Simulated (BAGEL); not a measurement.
**BBr3 (boron tribromide) at B3LYP/6-31G(d) (density fitting with cc-pvqz-jkfit, spherical functions)**

Aim: the energy change on altering one bond length of BBr3 (boron tribromide) at B3LYP/6-31G* (density fitting with cc-pvqz-jkfit, spherical functions), from 2 runs. 

The results are computed with BAGEL 1.2.2.

2 further runs of the same task are left out: 1 that didn't finish, 1 set aside as unsound or not needed. Runs told in other sessions of the task aren't counted.

**Experimental background.**

The ionisation energies given here for four of the valence orbitals were measured by ultraviolet photoelectron spectroscopy of the gas and are taken from a reference compilation. The first ionisation, from 1a₂′, has an adiabatic energy of 10.51 ± 0.02 eV and a vertical energy of 10.65 ± 0.02 eV [1]. For 3e′ the corresponding values are 11.13 ± 0.03 and 11.36 ± 0.03 eV, for 1a₂″ 12.89 ± 0.04 and 13.18 ± 0.01 eV, and for 2a₁′ 16.63 ± 0.05 and 16.74 ± 0.01 eV [1]. Among these four, the gap between adiabatic and vertical energies is widest for 1a₂″, at 0.29 eV, and narrowest for 2a₁′, at 0.11 eV. Vertical energies correspond to a cation held at the geometry of the neutral molecule, adiabatic ones to a relaxed cation.

Gas electron diffraction gives a B–Br bond length of 1.893 Å, as compiled in a reference work [5]. Another compilation lists 1.87 ± 0.02 Å for the gas [4], an older value that lies slightly below the usual 1.89 Å. The diffraction distance is averaged over vibrations, which makes it longer than the equilibrium distance by several thousandths of an ångström.

Compiled thermochemical data give a standard molar enthalpy of formation of −205.6 kJ/mol for the gas [3]. An older compiled value, −44.6 kcal/mol at 25 °C [2], is less negative by about 19 kJ/mol and is out of line with the modern figure of about −49 kcal/mol. For a calculation that reaches this quantity through atomisation energies, spin–orbit coupling in the free bromine atoms matters more than that difference: leaving it out makes the formation enthalpy too negative by roughly 44 kJ/mol for the three atoms.

Sources

[1] a printed reference work, on ultraviolet photoelectron ionization energies of small molecules
[2] a printed reference work, on standard heats of formation of inorganic compounds
[3] a printed reference work, on standard thermodynamic data of inorganic and organic substances
[4] a printed reference work, on bond lengths and angles of inorganic molecules
[5] a printed reference work, on gas-phase structures of small inorganic molecules

This is context; the session makes no direct comparison.

## 1. Starting point

The species is BBr3 (4 atoms), meant as a singlet with charge 0. As SMILES, `BrB(Br)Br`. The shape is that of a PBE0-D4/def2-TZVP optimisation.

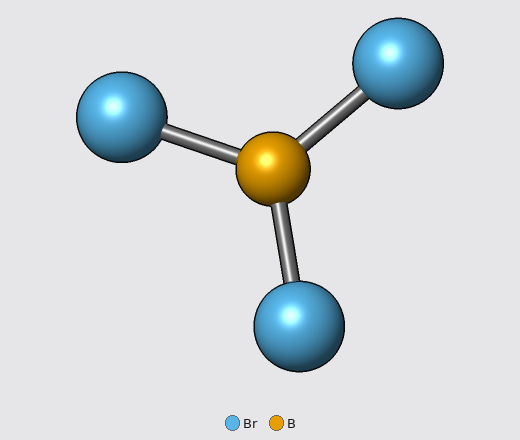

The structure, seen from a chosen angle (bromine blue, boron amber).

## 2. A single-point energy at B3LYP/6-31G(d) (density fitting with cc-pvqz-jkfit, spherical functions)

Contents of input.json:

```json
{ "bagel": [

{
  "title": "molecule",
  "basis": "6-31gs.json",
  "df_basis": "cc-pvqz-jkfit",
  "angstrom": true,
  "geometry": [
    { "atom": "Br", "xyz": [   -1.541210,   -0.941020,    0.579090 ] },
    { "atom": "B", "xyz": [    0.000010,    0.000000,    0.000000 ] },
    { "atom": "Br", "xyz": [    1.704030,   -0.448850,    0.700740 ] },
    { "atom": "Br", "xyz": [   -0.162830,    1.389870,   -1.279830 ] }
  ]
},
{
  "title": "ks",
  "xc_func": "b3lyp"
},
{
  "title": "print",
  "file": "orbitals.molden",
  "orbitals": true
}

]}
```

The basis set 6-31G* is read from a file made from the Basis Set Exchange's data (not shown).

Started as:

```console
$ BAGEL_NUM_THREADS=1 BAGEL input.json > input.out
```

Standard output:

```text
* using 1 threads per process

  ===============================================================
  ===============================================================

  *** Geometry ***

  { "atom" : "Br", "xyz" : [     -2.912465,     -1.778270,      1.094322 ] },
  { "atom" : "B", "xyz" : [      0.000019,      0.000000,      0.000000 ] },
  { "atom" : "Br", "xyz" : [      3.220150,     -0.848204,      1.324207 ] },
  { "atom" : "Br", "xyz" : [     -0.307704,      2.626474,     -2.418528 ] },

  Number of auxiliary basis functions:      760

  Since a DF basis is specified, we compute 2- and 3-index integrals:
    o Being stored without compression. Storage requirement is 0.074 GB

  Number of basis functions:      110
  Number of electrons      :      110

    * METHOD: MOLECULE                             0.93

  *** Kohn-Sham DFT ***

    * Removing 6744 points whose weight is below 1.00e-10
    * Grid points: 52880

  === Nuclear Repulsion ===
   738.5731828618

       - DIIS with orbital gradients will be used.

  === KS iteration (b3lyp / 6-31gs.json) ===
      0      -7544.04614850          0.18121955           0.89
      1      -7335.86784922          0.46729191           0.88
      2      -7568.63606016          0.22282224           0.90
      3      -7537.13952377          0.22681398           0.90
      4      -7700.94760383          0.15223381           0.89
      5      -7729.31734445          0.07041921           0.89
      6      -7735.98894150          0.07071790           0.90
      7      -7742.71425934          0.04254239           0.89
      8      -7745.85716726          0.02438282           0.90
      9      -7746.40621881          0.01094608           0.91
     10      -7746.54559284          0.00523249           0.91
     11      -7746.56823686          0.00222828           0.92
     12      -7746.57344700          0.00028350           0.93
     13      -7746.57349023          0.00012460           0.93
     14      -7746.57351174          0.00003458           0.91
     15      -7746.57351303          0.00000902           0.93
     16      -7746.57351312          0.00000225           0.93
     17      -7746.57351312          0.00000084           0.95
     18      -7746.57351312          0.00000016           0.96
     19      -7746.57351312          0.00000005           0.94
     20      -7746.57351312          0.00000002           0.95
     21      -7746.57351312          0.00000002           0.90
     22      -7746.57351312          0.00000000           0.90
    * SCF iteration converged.

    * Permanent dipole moment:
           (   -0.000011,     0.000012,    -0.000004) a.u.

    * METHOD: KS                                  21.25

    * METHOD: PRINT                                0.02

  ===============================================================
```

Run time: 23 s. Hardware: 1 thread of Arm Neoverse V2, shared host; peak memory 0.47 GiB.

## 3. The distorted shape

Contents of input.json:

```json
{ "bagel": [

{
  "title": "molecule",
  "basis": "6-31gs.json",
  "df_basis": "cc-pvqz-jkfit",
  "angstrom": true,
  "geometry": [
    { "atom": "Br", "xyz": [      -3.390661,      -2.070236,       1.273993 ] },
    { "atom": "B", "xyz": [       0.000010,       0.000000,       0.000000 ] },
    { "atom": "Br", "xyz": [       1.704030,      -0.448850,       0.700740 ] },
    { "atom": "Br", "xyz": [      -0.162830,       1.389870,      -1.279830 ] }
  ]
},

{
  "title": "ks",
  "xc_func": "b3lyp"
},

{
  "title": "print",
  "file": "orbitals.molden",
  "orbitals": true
}

]}
```

The basis set 6-31G* is read from a file made from the Basis Set Exchange's data (not shown).

Started as:

```console
$ BAGEL_NUM_THREADS=1 BAGEL input.json > input.out
```

Standard output:

```text
* using 1 threads per process

  ===============================================================
  ===============================================================

  *** Geometry ***

  { "atom" : "Br", "xyz" : [     -6.407421,     -3.912179,      2.407498 ] },
  { "atom" : "B", "xyz" : [      0.000019,      0.000000,      0.000000 ] },
  { "atom" : "Br", "xyz" : [      3.220150,     -0.848204,      1.324207 ] },
  { "atom" : "Br", "xyz" : [     -0.307704,      2.626474,     -2.418528 ] },

  Number of auxiliary basis functions:      760

  Since a DF basis is specified, we compute 2- and 3-index integrals:
    o Being stored without compression. Storage requirement is 0.074 GB

  Number of basis functions:      110
  Number of electrons      :      110

    * METHOD: MOLECULE                             0.89

  *** Kohn-Sham DFT ***

    * Removing 5335 points whose weight is below 1.00e-10
    * Grid points: 54289

  === Nuclear Repulsion ===
   558.3324694654

       - DIIS with orbital gradients will be used.

  === KS iteration (b3lyp / 6-31gs.json) ===
      0      -7540.67303691          0.17752548           0.96
      1      -7328.43070078          0.61972014           0.94
      2      -7567.84825525          0.21307143           0.95
      3      -7413.51380132          0.23308148           0.95
      4      -7560.81429958          0.14514910           0.95
      5      -7643.74610114          0.12996396           0.94
      6      -7743.77846529          0.06154758           0.95
      7      -7728.94724167          0.05446952           0.95
      8      -7744.67199562          0.05344351           0.95
      9      -7744.63943810          0.03581647           0.95
     10      -7746.27214122          0.00565049           0.95
     11      -7745.88966662          0.00764071           0.95
     12      -7746.28489639          0.00480886           0.95
     13      -7746.30519223          0.00433507           0.95
     14      -7746.31490209          0.00412272           0.95
     15      -7746.31562758          0.00415123           0.95
     16      -7746.32654785          0.00407700           0.94
     17      -7742.84675132          0.02450443           0.94
     18      -7745.64261998          0.01449629           0.95
     19      -7745.85847858          0.00869482           0.94
     20      -7746.33223432          0.00399330           0.95
     21      -7746.33020056          0.00410749           0.94
     22      -7746.33019397          0.00410027           0.95
     23      -7746.35065285          0.00386368           0.95
     24      -7746.38033550          0.00299201           0.94
     25      -7746.11989654          0.00981475           0.94
     26      -7746.40110971          0.00187738           0.95
     27      -7746.40641909          0.00099321           0.95
     28      -7746.40158139          0.00176942           0.95
     29      -7746.40141023          0.00179231           0.95
     30      -7746.40812742          0.00038462           0.96
     31      -7746.40849580          0.00002894           0.94
     32      -7746.40849823          0.00000610           0.97
     33      -7746.40849820          0.00000592           0.94
     34      -7746.40849827          0.00000187           0.95
     35      -7746.40849828          0.00000035           0.94
     36      -7746.40849828          0.00000008           0.95
     37      -7746.40849828          0.00000005           0.95
     38      -7746.40849828          0.00000004           0.97
     39      -7746.40849828          0.00000003           0.96
     40      -7746.40849828          0.00000001           0.95
    * SCF iteration converged.

    * Permanent dipole moment:
           (   -2.625641,    -1.603124,     0.986540) a.u.

    * METHOD: KS                                  39.12

    * METHOD: PRINT                                0.02

  ===============================================================
```

It took 40 s on 1 thread of Arm Neoverse V2, shared host; peak memory 0.47 GiB.

## 4. Results

At B3LYP/6-31G* (density fitting with cc-pvqz-jkfit, spherical functions):

| quantity | value |
| --- | --- |
| first shape: total energy | -7746.57351 Eh |
| first shape: dipole moment | 0.00 D |
| first shape: HOMO energy | -7.97 eV |
| first shape: LUMO energy | -2.18 eV |
| first shape: HOMO–LUMO gap | 5.79 eV |
| distorted shape: total energy | -7746.40850 Eh |
| distorted shape: dipole moment | 8.21 D |
| distorted shape: HOMO energy | -6.54 eV |
| distorted shape: LUMO energy | -5.50 eV |
| distorted shape: HOMO–LUMO gap | 1.04 eV |
| energy change with the Br1–B2 bond stretched from 1.896 to 4.172 Å | 4.490 eV |

With the Br1–B2 bond stretched from 1.896 to 4.172 Å the energy rises by 4.49 eV (104 kcal/mol). The first shape isn't relaxed at this level, so the change isn't measured from a minimum. A restricted reference can't describe the breaking bond well at this length.
